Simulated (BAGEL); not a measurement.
# HF/STO-3G (density fitting with qzvpp-jkfit) run of BCl3 (boron trichloride)

What is the vertical ionisation energy of BCl3 (boron trichloride) at HF/STO-3G (density fitting with qzvpp-jkfit)? 

The calculation is run with BAGEL 1.2.2.

1 further run of the same task is left out (set aside as unsound or not needed).

**Experimental background.**

Boron trichloride is a planar, trigonal molecule (D₃h) in which three equal B–Cl σ bonds are supplemented by π donation from chlorine into the otherwise empty boron p orbital.

The bond length from gas electron diffraction is 1.742 Å [6]. An older compiled value, 1.72 ± 0.01 Å [5], is short against the modern distance of about 1.74 Å, and the diffraction value is to be preferred. Being averaged over vibration, the latter exceeds the equilibrium distance by some thousandths of an ångström, which matters at the precision quoted.

The π system and the chlorine lone pairs appear in compiled ultraviolet photoelectron data for the gas. The first ionisation, from the in-plane lone-pair orbital 1a₂′, has an adiabatic energy of 11.64 ± 0.02 eV and a vertical energy of 11.73 ± 0.01 eV [4]. For the band assigned to 1e″, the out-of-plane lone pairs, the corresponding energies are 12.19 ± 0.04 and 12.39 ± 0.02 eV [4]; this assignment is disputed, and another study gives the band to the in-plane orbital 3e′. The π-bonding orbital 1a₂″ follows at 14.22 ± 0.02 eV adiabatic and 14.42 ± 0.01 eV vertical [4]. The vertical energies are the ones to set beside a calculation that keeps the cation at the neutral geometry; the adiabatic ones call for a relaxed cation.

The strength of the bonds is reflected in the enthalpy of formation of the gas from the elements, compiled as −96.5 kcal/mol at 298 K [1, 2]. The value of −403.76 kJ/mol in another reference work [3] is the same figure in other units, so the three entries are best counted as one.

Sources

[1] a printed reference work, on thermochemical data for barium, beryllium, bismuth, boron compounds
[2] a printed reference work, on standard thermodynamic properties of inorganic and organic compounds
[3] a printed reference work, on standard thermodynamic data of inorganic and organic substances
[4] a printed reference work, on ultraviolet photoelectron ionization energies of small molecules
[5] a printed reference work, on bond lengths and angles of inorganic molecules
[6] a printed reference work, on gas-phase structures of small inorganic molecules

This is context; the session makes no direct comparison.

## 1. The structure to begin with

BCl3 has 4 atoms, charge 0, and is taken as a singlet. As SMILES, `ClB(Cl)Cl`. Geometry: relaxed at GFN2-xTB.

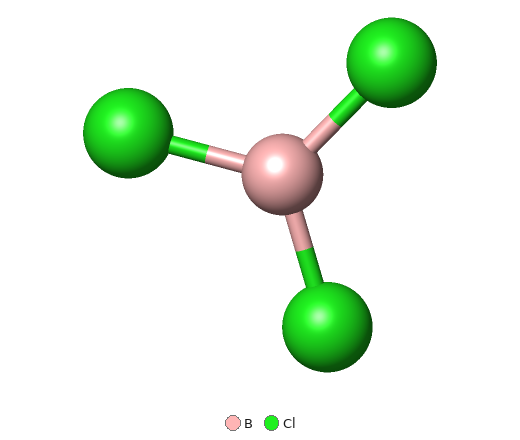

Viewed from a chosen angle; boron pink, chlorine green.

## 2. A single-point energy at HF/STO-3G (density fitting with qzvpp-jkfit)

Contents of job.json:

```json
{ "bagel" : [

{
  "title" : "molecule",
  "basis" : "sto-3g",
  "df_basis" : "qzvpp-jkfit",
  "angstrom" : true,
  "geometry" : [
    { "atom" : "B", "xyz" : [    0.000530,    0.000400,    0.004030 ] },
    { "atom" : "Cl", "xyz" : [    1.722160,   -0.027500,    0.011870 ] },
    { "atom" : "Cl", "xyz" : [   -0.837250,    1.505610,   -0.018540 ] },
    { "atom" : "Cl", "xyz" : [   -0.885440,   -1.478510,    0.002640 ] }
  ]
},
{
  "title" : "hf"
},
{
  "title" : "print",
  "file" : "orbitals.molden",
  "orbitals" : true
}

]}
```

Launch:

```
BAGEL_NUM_THREADS=1 BAGEL job.json > job.out
```

The log of the run:

```text
* using 1 threads per process

  ===============================================================
  ===============================================================

  *** Geometry ***

  { "atom" : "B", "xyz" : [      0.001002,      0.000756,      0.007616 ] },
  { "atom" : "Cl", "xyz" : [      3.254411,     -0.051967,      0.022431 ] },
  { "atom" : "Cl", "xyz" : [     -1.582173,      2.845191,     -0.035036 ] },
  { "atom" : "Cl", "xyz" : [     -1.673239,     -2.793979,      0.004989 ] },

  Number of auxiliary basis functions:      459

  Since a DF basis is specified, we compute 2- and 3-index integrals:
    o Being stored without compression. Storage requirement is 0.004 GB

  Number of basis functions:       32
  Number of electrons      :       56

    * METHOD: MOLECULE                             0.13

  *** RHF ***

  === Nuclear Repulsion ===
   232.0686769890

      * DIIS with orbital gradients will be used.

  === RHF iteration (sto-3g) ===
      0      -1388.09302057          0.01747189           0.03
      1      -1388.21040499          0.00670008           0.03
      2      -1388.22610881          0.00058666           0.03
      3      -1388.22633194          0.00003963           0.03
      4      -1388.22633299          0.00001342           0.03
      5      -1388.22633314          0.00000212           0.03
      6      -1388.22633314          0.00000015           0.03
      7      -1388.22633314          0.00000002           0.03
      8      -1388.22633314          0.00000000           0.03
    * SCF iteration converged.

    * Permanent dipole moment:
           (   -0.003074,    -0.002119,    -0.008282) a.u.

    * METHOD: HF                                   0.31

    * METHOD: PRINT                                0.00

  ===============================================================
```

Wall time 0.6 s (1 thread of Arm Neoverse V2, shared host).

## 3. The doublet cation at the same level

Contents of input.json:

```json
{ "bagel" : [

{
  "title" : "molecule",
  "basis" : "sto-3g",
  "df_basis" : "qzvpp-jkfit",
  "angstrom" : true,
  "geometry" : [
    { "atom" : "B", "xyz" : [       0.000530,       0.000400,       0.004030 ] },
    { "atom" : "Cl", "xyz" : [       1.722160,      -0.027500,       0.011870 ] },
    { "atom" : "Cl", "xyz" : [      -0.837250,       1.505610,      -0.018540 ] },
    { "atom" : "Cl", "xyz" : [      -0.885440,      -1.478510,       0.002640 ] }
  ]
},

{
  "title" : "uhf",
  "charge" : 1,
  "nopen" : 1
},

{
  "title" : "print",
  "file" : "orbitals.molden",
  "orbitals" : true
}

]}
```

Launch:

```
BAGEL_NUM_THREADS=1 BAGEL input.json > input.out
```

The log of the run:

```text
* using 1 threads per process

  ===============================================================
  ===============================================================

  *** Geometry ***

  { "atom" : "B", "xyz" : [      0.001002,      0.000756,      0.007616 ] },
  { "atom" : "Cl", "xyz" : [      3.254411,     -0.051967,      0.022431 ] },
  { "atom" : "Cl", "xyz" : [     -1.582173,      2.845191,     -0.035036 ] },
  { "atom" : "Cl", "xyz" : [     -1.673239,     -2.793979,      0.004989 ] },

  Number of auxiliary basis functions:      459

  Since a DF basis is specified, we compute 2- and 3-index integrals:
    o Being stored without compression. Storage requirement is 0.004 GB

  Number of basis functions:       32
  Number of electrons      :       56

    * METHOD: MOLECULE                             0.13

  *** Open-shell HF ***

  === Nuclear Repulsion ===
   232.0686769890

      * DIIS with orbital gradients will be used.

  === UHF iteration (sto-3g) ===
      0      -1387.66812635          0.03438275           0.06
      1      -1387.78443458          0.01346086           0.05
      2      -1387.79827691          0.00481454           0.05
      3      -1387.80034263          0.00033239           0.05
      4      -1387.80037315          0.00005704           0.05
      5      -1387.80037782          0.00005370           0.05
      6      -1387.80037881          0.00005752           0.05
      7      -1387.80037167          0.00000747           0.05
      8      -1387.80037217          0.00000179           0.05
      9      -1387.80037248          0.00000110           0.05
     10      -1387.80037260          0.00000098           0.05
     11      -1387.80037262          0.00000108           0.05
     12      -1387.80037263          0.00000073           0.05
     13      -1387.80037264          0.00000025           0.05
     14      -1387.80037263          0.00000008           0.05
     15      -1387.80037263          0.00000005           0.05
     16      -1387.80037264          0.00000003           0.05
     17      -1387.80037264          0.00000002           0.05
     18      -1387.80037264          0.00000002           0.05
     19      -1387.80037264          0.00000002           0.05
     20      -1387.80037264          0.00000002           0.05
     21      -1387.80037264          0.00000002           0.05
     22      -1387.80037264          0.00000002           0.05
     23      -1387.80037264          0.00000002           0.05
     24      -1387.80037264          0.00000002           0.05
     25      -1387.80037264          0.00000001           0.05
     26      -1387.80037264          0.00000000           0.05
    * SCF iteration converged.

    * S^2 (UHF) is 0.7537

    * Permanent dipole moment:
           (   -0.008169,    -0.005486,    -0.007989) a.u.

    * METHOD: UHF                                  1.52

    * METHOD: PRINT                                0.00

  ===============================================================
```

It took 1.8 s on 1 thread of Arm Neoverse V2, shared host.

## 4. Outcome

Level: HF/STO-3G (density fitting with qzvpp-jkfit).

```
                                          quantity           value
                        singlet BCl3: total energy  -1388.22633 Eh
                       singlet BCl3: dipole moment          0.02 D
                         singlet BCl3: HOMO energy       -11.65 eV
                         singlet BCl3: LUMO energy         4.42 eV
                       singlet BCl3: HOMO–LUMO gap        16.07 eV
                      doublet cation: total energy  -1387.80037 Eh
                              doublet cation: ⟨S²⟩           0.754
vertical ionisation energy (to the doublet cation)       11.591 eV
```

In words: The vertical ionisation energy comes to 11.59 eV (1118 kJ/mol). −ε(HOMO) before ionisation, 11.65 eV, is 0.06 eV above this ionisation energy. In a minimal basis such a difference can be off by several eV, whatever the method.
